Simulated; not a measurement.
**UCAM-B3LYP/cc-pVTZ run of PH (SMILES [PH])**

What is the energy change on altering one bond length of PH at UCAM-B3LYP/cc-pVTZ? 

The results are computed with an electronic-structure code.

30 further runs of the same task are left out: 30 set aside as unsound or not needed.

**Experimental background.**

The values here are for the free PH radical in the gas phase and its deuterated form PD, all taken from reference works. For the X ³Σ⁻ ground state, an equilibrium P–H bond length of 1.422 Å is tabulated [2]. Rotational analysis of the emission bands of ³¹P²H gives r₀ = 1.429 Å in the same state and 1.461 Å in the excited A ³Π state [3], so the bond lengthens by 0.032 Å on excitation. The r₀ values are effective lengths for the lowest vibrational level and include zero-point motion, which makes them longer than the equilibrium length by roughly 0.01 Å.

The rotational constants B₀, from the electronic emission spectrum, are 8.412 cm⁻¹ (X ³Σ⁻) and 8.025 cm⁻¹ (A ³Π) for ³¹P¹H, and 4.363 and 4.175 cm⁻¹ for the same two states of ³¹P²H [3]. Deuteration nearly halves B₀ because it almost doubles the reduced mass, while the drop from X to A in both isotopologues reflects the longer bond of the excited state. These constants also refer to the lowest vibrational level, and so lie slightly below the equilibrium constants.

The harmonic frequency ωₑ of the ground state is tabulated as 2380 cm⁻¹ [2], but this is an old value, and later measurements give about 2365 cm⁻¹. The electron affinity of the neutral radical is 1.03 eV [1].

Sources

[1] a printed reference work, on molecular dipole moments, polarizabilities and electron affinities
[2] a printed reference work, on ab initio calculations of small molecule properties
[3] a printed reference work, on spectroscopic constants of diatomic molecules

This is context; the session makes no direct comparison.

## Step 1: The system as given

PH has 2 atoms, charge 0, and is taken as a triplet. As SMILES, `[PH]`. Geometry: relaxed at PBE0-D4/def2-TZVP.

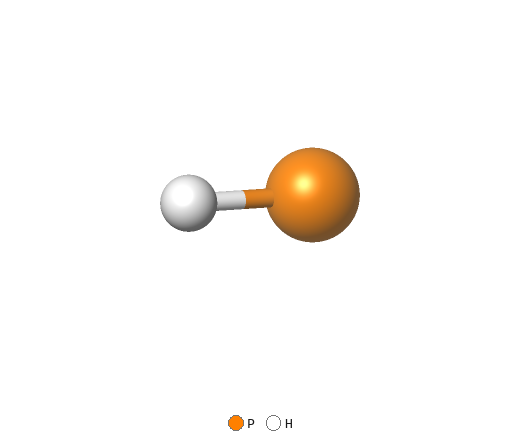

Viewed from a chosen angle; phosphorus orange, hydrogen white.

## Step 2: The energy at UCAM-B3LYP/cc-pVTZ

job.yaml

```yaml
crystal:
  periodic: [false, false, false]
  atoms:
    - {symbol: P, position_ang: [-0.000000, -0.000000, -0.014610]}
    - {symbol: H, position_ang: [0.000000, 0.000000, 1.413680]}
basis:
  gaussian:
    orbitals: cc-pVTZ
magnetization:
  spin_polarized: true
  initial_magnetization: 2
hamiltonian:
  xc: {name: CAM-B3LYP}
accuracy: high
output: {orbitals: {seedname: orbitals}}
```

Started as:

```
dft run job.yaml --threads 1 --pin off --max-ram 3480MiB --events-out events.jsonl --progress --plain --runs-dir runs
```

The program printed:

```text
Warning: RAYON_NUM_THREADS=1 ignored (pool sized by the plan → 1); use --threads N
Functional definition: CAM-B3LYP
  name "CAM-B3LYP"
  parameter alpha = 0.19
  parameter beta = 0.46
  parameter omega = 0.33/bohr
  parameter ac = 0.81
  exchange = (1 - alpha - beta)*b88_x + beta*b88_x_sr(omega) + alpha*exact_x + beta*exact_x_lr(omega)
  correlation = (1 - ac)*vwn5_c + ac*lyp_c
622 factors; integrals over basis functions are off by at most 3.8e-9 eV
188 factors; integrals over basis functions are off by at most 2.1e-9 eV
mean field evaluation 1: about -9303.3434 eV, gradient 3.7e0 eV
mean field evaluation 2: about -9303.4515 eV, gradient 1.1e0 eV
mean field evaluation 4: about -9303.4601 eV, gradient 4.1e-1 eV
mean field evaluation 8: about -9303.4616 eV, gradient 8.6e-3 eV
mean field evaluation 16: about -9303.4616 eV, gradient 1.7e-7 eV
mean field -9303.46155978 eV, -341.8959062093 hartree, gradient 2.1e-8 eV, S^2 2.006640; 0 other end points of the search recorded, 0 dependent functions left out
reference -9303.46157196 eV, -341.8959066566 hartree; 9, 7 occupied and 39, 41 virtual orbitals, 622 factors
Total energy: -9303.46157196 eV, -341.8959066566 hartree
```

Run time: 1.5 s. Hardware: 1 thread of Arm Neoverse V2, shared host; peak memory 0.12 GiB.

## Step 3: The distorted shape, same level

job.yaml

```yaml
crystal:
  periodic: [false, false, false]
  atoms:
    - {symbol: P, position_ang: [-0.000000, -0.000000, -0.228820]}
    - {symbol: H, position_ang: [0.000000, 0.000000, 1.413680]}
basis:
  gaussian: {orbitals: cc-pVTZ}
hamiltonian: {xc: {name: CAM-B3LYP}}
magnetization: {spin_polarized: true, initial_magnetization: 2}
accuracy: high
output: {orbitals: {seedname: orbitals}}
```

Started as:

```
dft run job.yaml --threads 1 --pin off --max-ram 3480MiB --events-out events.jsonl --progress --plain --runs-dir runs
```

The program printed:

```text
Warning: RAYON_NUM_THREADS=1 ignored (pool sized by the plan → 1); use --threads N
[... 8 set-up lines as earlier in the session ...]
611 factors; integrals over basis functions are off by at most 3.8e-9 eV
188 factors; integrals over basis functions are off by at most 1.9e-9 eV
mean field evaluation 1: about -9303.0210 eV, gradient 3.1e0 eV
mean field evaluation 2: about -9303.1094 eV, gradient 8.5e-1 eV
mean field evaluation 4: about -9303.1159 eV, gradient 3.1e-1 eV
mean field evaluation 8: about -9303.1168 eV, gradient 6.1e-3 eV
mean field evaluation 16: about -9303.1168 eV, gradient 4.8e-7 eV
mean field -9303.11682480 eV, -341.8832374323 hartree, gradient 6.0e-8 eV, S^2 2.007028; 0 other end points of the search recorded, 0 dependent functions left out
reference -9303.11683722 eV, -341.8832378889 hartree; 9, 7 occupied and 39, 41 virtual orbitals, 611 factors
Total energy: -9303.11683722 eV, -341.8832378889 hartree
```

Run time: 1.4 s. Hardware: 1 thread of Arm Neoverse V2, shared host; peak memory 0.12 GiB.

## Step 4: What came out

At UCAM-B3LYP/cc-pVTZ:

```
                                                         quantity          value
                                        first shape: total energy  -341.89591 Eh
                  first shape: HOMO energy (highest over α and β)       -8.56 eV
                   first shape: LUMO energy (lowest over α and β)       -1.87 eV
                                                first shape: ⟨S²⟩          2.007
                                    distorted shape: total energy  -341.88324 Eh
              distorted shape: HOMO energy (highest over α and β)       -8.62 eV
               distorted shape: LUMO energy (lowest over α and β)       -1.90 eV
                                            distorted shape: ⟨S²⟩          2.007
energy change with the P1–H2 bond stretched from 1.428 to 1.643 Å       0.345 eV
```

**Reading.** With the P1–H2 bond stretched from 1.428 to 1.643 Å the energy rises by 0.34 eV (7.9 kcal/mol). The first shape isn't relaxed at this level, so the change isn't measured from a minimum.
